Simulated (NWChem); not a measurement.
# One shape, several levels: C2H7N (dimethylamine)

We compute a comparison of 6 runs (r2SCAN/cc-pVDZ, B3LYP/cc-pVDZ, M06-L/cc-pVDZ, PBE0/cc-pVDZ, TPSS/cc-pVDZ, revPBE/cc-pVDZ) of C2H7N (dimethylamine). 

Program for the calculation: NWChem 7.3.0.

**Experimental background.**

Dimethylamine, (CH₃)₂NH: gas-phase measurements

Q: What are the shape and polarity of the free molecule?
A: A reference work gives a C–N bond length of 1.455 Å and a C–N–C angle of 111.5° [4]. The compiled total dipole moment is 1.03 D [3].

Q: How high is the barrier to inversion at nitrogen?
A: Microwave spectroscopy gives 4.4 ± 1.1 kcal/mol [2]. The uncertainty is a quarter of the barrier, so the value tests a calculation only coarsely.

Q: What are the thermochemical values of the gas?
A: At 298.15 K the compiled enthalpy of formation from the elements is −4.41 kcal/mol, and the standard entropy is 65.24 cal/(mol K) [1].

Q: How strongly are the N–H hydrogen and an added proton bound?
A: The compiled N–H bond dissociation enthalpy is 382.8 ± 8.4 kJ/mol at 298 K [6]. This is an older value, and later work puts it about 13 kJ/mol higher. The compiled proton affinity, for protonation at nitrogen, is 922.6 kJ/mol [7]; it rests on an older scale, and the modern evaluated value is about 7 kJ/mol higher. Zero-point energy lowers both quantities relative to purely electronic energy differences, by roughly 30 to 40 kJ/mol.

Q: What is known of the dimer?
A: In photoionization of neutral clusters, the protonated monomer appears from the dimer at 8.1 eV [5]. This is an ion-yield threshold, not the ionization energy of the single molecule.

Sources

[1] a printed reference work, on physical properties and handling of methylamines
[2] a printed reference work, on pyramidal nitrogen inversion barriers and tunneling splittings
[3] a printed reference work, on electric dipole moments of carbon-containing molecules
[4] a printed reference work, on structures of covalent nitrogen compounds and metal amides
[5] a printed reference work, on photoionization of ammonia and alkylamine clusters
[6] a printed reference work, on bond dissociation energies of polyatomic molecules
[7] a printed reference work, on basicity and complexation of saturated heterocycles

The runs below aren't set against these values.

## Step 1: Starting point

C2H7N: 10 atoms, total charge 0, spin state singlet. SMILES: `CNC`. The coordinates come from a PBE0-D4/def2-TZVP relaxation.

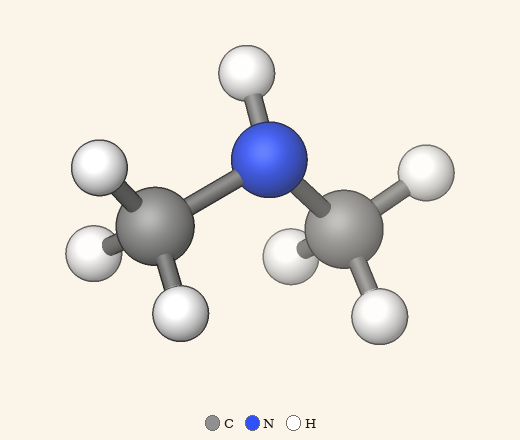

The structure, seen from a chosen angle (carbon grey, nitrogen blue, hydrogen white).

## Step 2: Energy and forces at r2SCAN/cc-pVDZ (run 1)

The input, run.py:

```python
from ase import Atoms
from ase.calculators.nwchem import NWChem

system = Atoms(['C', 'N', 'C', 'H', 'H', 'H', 'H', 'H', 'H', 'H'], positions=[
    [-0.856700, 0.407300, -0.748800],
    [-0.459900, -0.174400, 0.512500],
    [0.945800, -0.503900, 0.558500],
    [-1.910600, 0.690500, -0.714000],
    [-0.740700, -0.334800, -1.544500],
    [-0.268400, 1.295100, -1.038900],
    [-0.689100, 0.456900, 1.268600],
    [1.158300, -1.294800, -0.167100],
    [1.207400, -0.885700, 1.547500],
    [1.613700, 0.343700, 0.326200],
])

calc = NWChem(
    label='job',
    theory='dft',
    memory='2200 mb',
    basis='cc-pVDZ',
    basispar='spherical bse',
    dft={'xc': 'r2scan', 'mult': '1', 'grid': 'xfine', 'convergence': 'energy 1e-08', 'iterations': '100', 'mulliken': None, 'print': 'low'},
)
system.calc = calc

forces = system.get_forces()
e = system.get_potential_energy()
print(f"E = {e:.6f} eV")
print("forces (eV/A):")
for s, f in zip(system.symbols, forces):
    print(f"{s:2s} {f[0]:10.5f} {f[1]:10.5f} {f[2]:10.5f}")
```

Command:

```
$ export ASE_NWCHEM_COMMAND="nwchem PREFIX.nwi > PREFIX.nwo"
$ python run.py
```

What it wrote:

```text
E = -3675.650073 eV
forces (eV/A):
C     0.07965   -0.01100    0.18764
N    -0.21741   -0.50291   -0.05091
C    -0.16794    0.11513    0.01219
H    -0.30437    0.08336    0.00231
H     0.04006   -0.21011   -0.24410
H     0.17617    0.30550   -0.15026
H    -0.03708    0.30457    0.26302
H     0.07508   -0.22873   -0.22065
H     0.08192   -0.11123    0.28020
H     0.27387    0.25541   -0.07950
```

The calculator wrote job.nwi:

```
title "job"

permanent_dir job

scratch_dir job

start job

geometry units angstrom nocenter noautosym noautoz
  C  -8.5670000000000002e-01 4.0730000000000000e-01 -7.4880000000000002e-01
  N  -4.5989999999999998e-01 -1.7440000000000000e-01 5.1249999999999996e-01
  C  9.4579999999999997e-01 -5.0390000000000001e-01 5.5850000000000000e-01
  H  -1.9106000000000001e+00 6.9050000000000000e-01 -7.1399999999999997e-01
  H  -7.4070000000000003e-01 -3.3479999999999999e-01 -1.5445000000000000e+00
  H  -2.6840000000000003e-01 1.2950999999999999e+00 -1.0388999999999999e+00
  H  -6.8910000000000005e-01 4.5689999999999997e-01 1.2685999999999999e+00
  H  1.1583000000000001e+00 -1.2948000000000000e+00 -1.6710000000000000e-01
  H  1.2074000000000000e+00 -8.8570000000000004e-01 1.5475000000000001e+00
  H  1.6136999999999999e+00 3.4370000000000001e-01 3.2619999999999999e-01
end

memory 2200 mb

basis spherical bse noprint
   * library cc-pVDZ
end

dft
  xc r2scan
  mult 1
  grid xfine
  convergence energy 1e-08
  iterations 100
  mulliken
  print low
end

task dft gradient
```

job.nwo:

```text
Northwest Computational Chemistry Package (NWChem) 7.3.0
             --------------------------------------------------------

           Job information
           ---------------

    nwchem branch   = 7.3.0
    use scalapack   = T
    input           = job.nwi
    prefix          = job.
    data base       = job/job.db
    status          = startup
    nproc           =        1

           Memory information
           ------------------

[... 5 lines left out ...]
    hardfail = no
[... 38 lines left out ...]
            Nuclear Dipole moment (a.u.)
[... 90 lines left out ...]
         Total DFT energy =     -135.077649841895
[... 1 line left out ...]
           Coulomb energy =      149.007217717769
[... 1 line left out ...]
 Nuclear repulsion energy =       84.520065298924
[... 29 lines left out ...]
                         DFT ENERGY GRADIENTS

    atom               coordinates                        gradient
                 x          y          z           x          y          z
   1 C      -1.618928   0.769685  -1.415027   -0.001549   0.000214  -0.003649
   2 N      -0.869085  -0.329568   0.968485    0.004228   0.009780   0.000990
   3 C       1.787303  -0.952233   1.055412    0.003266  -0.002239  -0.000237
[... 6 lines of this table left out ...]
  10 H       3.049451   0.649499   0.616429   -0.005326  -0.004967   0.001546

 Task  times  cpu:       42.0s     wall:       42.0s
 Total times  cpu:       42.0s     wall:       42.0s
```

Wall time 43 s (1 thread of Intel Xeon 6975P-C (Granite Rapids), shared host); peak memory 0.15 GiB.

## Step 3: Energy and gradient at B3LYP/cc-pVDZ (run 2)

The input, mol.nw:

```
start mol
title "C2H7N"
memory stack 880 mb heap 220 mb global 1100 mb
geometry units angstroms noautosym nocenter noautoz
 C    -0.856700    0.407300   -0.748800
 N    -0.459900   -0.174400    0.512500
 C     0.945800   -0.503900    0.558500
 H    -1.910600    0.690500   -0.714000
 H    -0.740700   -0.334800   -1.544500
 H    -0.268400    1.295100   -1.038900
 H    -0.689100    0.456900    1.268600
 H     1.158300   -1.294800   -0.167100
 H     1.207400   -0.885700    1.547500
 H     1.613700    0.343700    0.326200
end
basis "ao basis" spherical bse
 * library cc-pVDZ
end
dft
 xc b3lyp
 grid xfine
 convergence energy 1e-08
 maxiter 100
 mulliken
end
task dft gradient
```

Command:

```
$ nwchem mol.nw > mol.out
```

What it wrote:

```text
[...]
          Wavefunction type:  closed shell.
          No. of atoms     :    10
          No. of electrons :    26
[...]
          Charge           :     0
          Spin multiplicity:     1
[...]
          AO basis - number of functions:    77
[...]
              XC Information
              --------------
                         B3LYP Method XC Potential
                     Hartree-Fock (Exact) Exchange  0.200
                        Slater Exchange Functional  0.800 local
                    Becke 1988 Exchange Functional  0.720 non-local
              Lee-Yang-Parr Correlation Functional  0.810
                  VWN I RPA Correlation Functional  0.190 local
[...]
 d= 0,ls=0.0,diis     1   -135.1333008204 -2.20D+02  7.92D-03  2.79D-01     3.5
[...]
 d= 0,ls=0.0,diis     8   -135.1658181511 -1.81D-09  1.12D-06  1.49D-08    24.5
         Total DFT energy =     -135.165818151101
      One electron energy =     -348.307959923042
           Coulomb energy =      149.039271314036
    Exchange-Corr. energy =      -20.417194841019
 Nuclear repulsion energy =       84.520065298924
[...]
      Total Density - Mulliken Population Analysis
     ---------------------------------------------
    Atom       Charge   Shell Charges
 -----------   ------   -------------------------------------------------------
    1 C    6     5.95   2.01  0.67  0.33  2.10  0.76  0.08
    2 N    7     7.21   2.01  0.75  0.68  2.45  1.29  0.04
    3 C    6     5.95   2.01  0.67  0.33  2.10  0.76  0.08
    4 H    1     0.99   0.76  0.21  0.03
    5 H    1     0.98   0.75  0.20  0.03
    6 H    1     1.01   0.76  0.23  0.03
    7 H    1     0.93   0.75  0.13  0.05
    8 H    1     0.98   0.75  0.20  0.03
    9 H    1     0.99   0.76  0.21  0.03
   10 H    1     1.01   0.76  0.23  0.03
[...]
  wavefunction    = closed shell
[...]
```

It took 30 s on 1 thread of Intel Xeon 6975P-C (Granite Rapids), shared host; peak memory 0.15 GiB.

Runs 3 to 4 aren't shown in full; the table further down has their settings and results.

## Step 4: Energy and forces at TPSS/cc-pVDZ (run 5)

The input, calc.xyz:

```xyz
10
C2H7N
C     -0.856700     0.407300    -0.748800
N     -0.459900    -0.174400     0.512500
C      0.945800    -0.503900     0.558500
H     -1.910600     0.690500    -0.714000
H     -0.740700    -0.334800    -1.544500
H     -0.268400     1.295100    -1.038900
H     -0.689100     0.456900     1.268600
H      1.158300    -1.294800    -0.167100
H      1.207400    -0.885700     1.547500
H      1.613700     0.343700     0.326200
```

The input, calc.nw:

```
START calc
TITLE "C2H7N"
memory stack 880 mb heap 220 mb global 1100 mb
charge 0

GEOMETRY noautosym nocenter noautoz
load calc.xyz
END

BASIS spherical bse
C library cc-pVDZ
N library cc-pVDZ
H library cc-pVDZ
END

DFT
xc xtpss03 ctpss03
grid xfine
convergence energy 1e-08
iterations 100
mulliken
noprint "final vectors analysis"
END

TASK dft gradient
```

Command:

```
$ nwchem calc.nw > calc.out
```

What it wrote:

```text
[...]
          Wavefunction type:  closed shell.
          No. of atoms     :    10
          No. of electrons :    26
[...]
          Charge           :     0
          Spin multiplicity:     1
[...]
          AO basis - number of functions:    77
[...]
              XC Information
              --------------
                  TPSS metaGGA Exchange Functional  1.000
             TPSS03 metaGGA Correlation Functional  1.000
[...]
 d= 0,ls=0.0,diis     1   -135.1536862580 -2.20D+02  8.31D-03  2.48D-01     4.4
[...]
 d= 0,ls=0.0,diis     8   -135.1869551668 -1.98D-09  1.98D-06  3.98D-08    32.3
         Total DFT energy =     -135.186955166813
      One electron energy =     -348.295717356682
           Coulomb energy =      149.038531477886
    Exchange-Corr. energy =      -20.449834586941
 Nuclear repulsion energy =       84.520065298924
[...]
      Total Density - Mulliken Population Analysis
     ---------------------------------------------
    Atom       Charge   Shell Charges
 -----------   ------   -------------------------------------------------------
    1 C    6     5.97   2.01  0.67  0.35  2.09  0.77  0.08
    2 N    7     7.23   2.01  0.76  0.70  2.43  1.30  0.04
    3 C    6     5.97   2.01  0.67  0.35  2.09  0.77  0.08
    4 H    1     0.98   0.77  0.19  0.03
    5 H    1     0.97   0.76  0.18  0.03
    6 H    1     1.00   0.77  0.21  0.03
    7 H    1     0.92   0.76  0.12  0.05
    8 H    1     0.97   0.76  0.18  0.03
    9 H    1     0.98   0.77  0.19  0.03
   10 H    1     1.00   0.77  0.21  0.03
[...]
  wavefunction    = closed shell
[...]
```

Run time: 42 s. Hardware: 1 thread of Intel Xeon 6975P-C (Granite Rapids), shared host; peak memory 0.15 GiB.

## Step 5: Energy and forces at revPBE/cc-pVDZ (run 6)

The input, mymol.xyz:

```xyz
10

C     -0.856700     0.407300    -0.748800
N     -0.459900    -0.174400     0.512500
C      0.945800    -0.503900     0.558500
H     -1.910600     0.690500    -0.714000
H     -0.740700    -0.334800    -1.544500
H     -0.268400     1.295100    -1.038900
H     -0.689100     0.456900     1.268600
H      1.158300    -1.294800    -0.167100
H      1.207400    -0.885700     1.547500
H      1.613700     0.343700     0.326200
```

The input, mymol.nw:

```
start mymol
memory 2200 mb

geometry units angstroms noautosym nocenter noautoz
   load format xyz mymol.xyz
end

basis spherical bse
   * library cc-pVDZ
end

dft
   xc revpbe cpbe96
   mult 1
   grid xfine
   convergence energy 1e-08
   maxiter 100
   mulliken
   print medium
end

task dft gradient
```

Command:

```
$ nwchem mymol.nw > mymol.out
```

What it wrote:

```text
[...]
          Wavefunction type:  closed shell.
          No. of atoms     :    10
          No. of electrons :    26
[...]
          Charge           :     0
          Spin multiplicity:     1
[...]
          AO basis - number of functions:    77
[...]
              XC Information
              --------------
                        RevPBE Exchange Functional  1.000
            Perdew 1991 LDA Correlation Functional  1.000 local
           PerdewBurkeErnz. Correlation Functional  1.000 non-local
[...]
 d= 0,ls=0.0,diis     1   -135.0867640940 -2.20D+02  9.31D-03  2.97D-01     3.4
[...]
 d= 0,ls=0.0,diis     8   -135.1192448591 -1.02D-09  3.20D-06  9.13D-08    24.2
         Total DFT energy =     -135.119244859097
      One electron energy =     -348.277463072479
           Coulomb energy =      149.002571507788
    Exchange-Corr. energy =      -20.364418593331
 Nuclear repulsion energy =       84.520065298924
[...]
      Total Density - Mulliken Population Analysis
     ---------------------------------------------
    Atom       Charge   Shell Charges
 -----------   ------   -------------------------------------------------------
    1 C    6     5.95   2.01  0.67  0.35  2.10  0.76  0.07
    2 N    7     7.21   2.01  0.75  0.70  2.43  1.29  0.03
    3 C    6     5.95   2.01  0.67  0.35  2.10  0.76  0.07
    4 H    1     0.99   0.76  0.20  0.03
    5 H    1     0.98   0.76  0.19  0.03
    6 H    1     1.01   0.76  0.22  0.03
    7 H    1     0.93   0.76  0.12  0.06
    8 H    1     0.98   0.76  0.19  0.03
    9 H    1     0.99   0.76  0.20  0.03
   10 H    1     1.01   0.76  0.22  0.03
[...]
  wavefunction    = closed shell
[...]
```

Run time: 30 s. Hardware: 1 thread of Intel Xeon 6975P-C (Granite Rapids), shared host; peak memory 0.15 GiB.

## Step 6: The series

```
run           level  energy (Eh)  largest force (eV/Å)  wall time
  1  r2SCAN/cc-pVDZ  -135.077650                 0.550       43 s
  2   B3LYP/cc-pVDZ  -135.165818                 0.443       30 s
  3   M06-L/cc-pVDZ  -135.144510                 0.469       51 s
  4    PBE0/cc-pVDZ  -134.999790                 0.389       30 s
  5    TPSS/cc-pVDZ  -135.186955                 0.751       42 s
  6  revPBE/cc-pVDZ  -135.119245                 0.800       30 s
```

## Step 7: Outcome

| quantity | value |
| --- | --- |
| run 6: total energy | -135.11924 Eh |
| run 6: dipole moment | 0.78 D |
| run 6: HOMO energy | -4.58 eV |
| run 6: LUMO energy | 1.19 eV |
| run 6: HOMO–LUMO gap | 5.77 eV |
| run 6: largest force on an atom | 0.800 eV/Å |

**Reading.** Over runs 2, 3, 4, 5, 6 the dipole moment (its size) runs from 0.78 D (revPBE/cc-pVDZ) to 0.87 D (PBE0/cc-pVDZ). Over runs 2, 3, 4, 6 the HOMO–LUMO gap runs from 5.77 eV (revPBE/cc-pVDZ) to 8.11 eV (PBE0/cc-pVDZ). Totals of different functionals can't be ranked against each other. All runs together took 3.8 min, the longest 51 s.
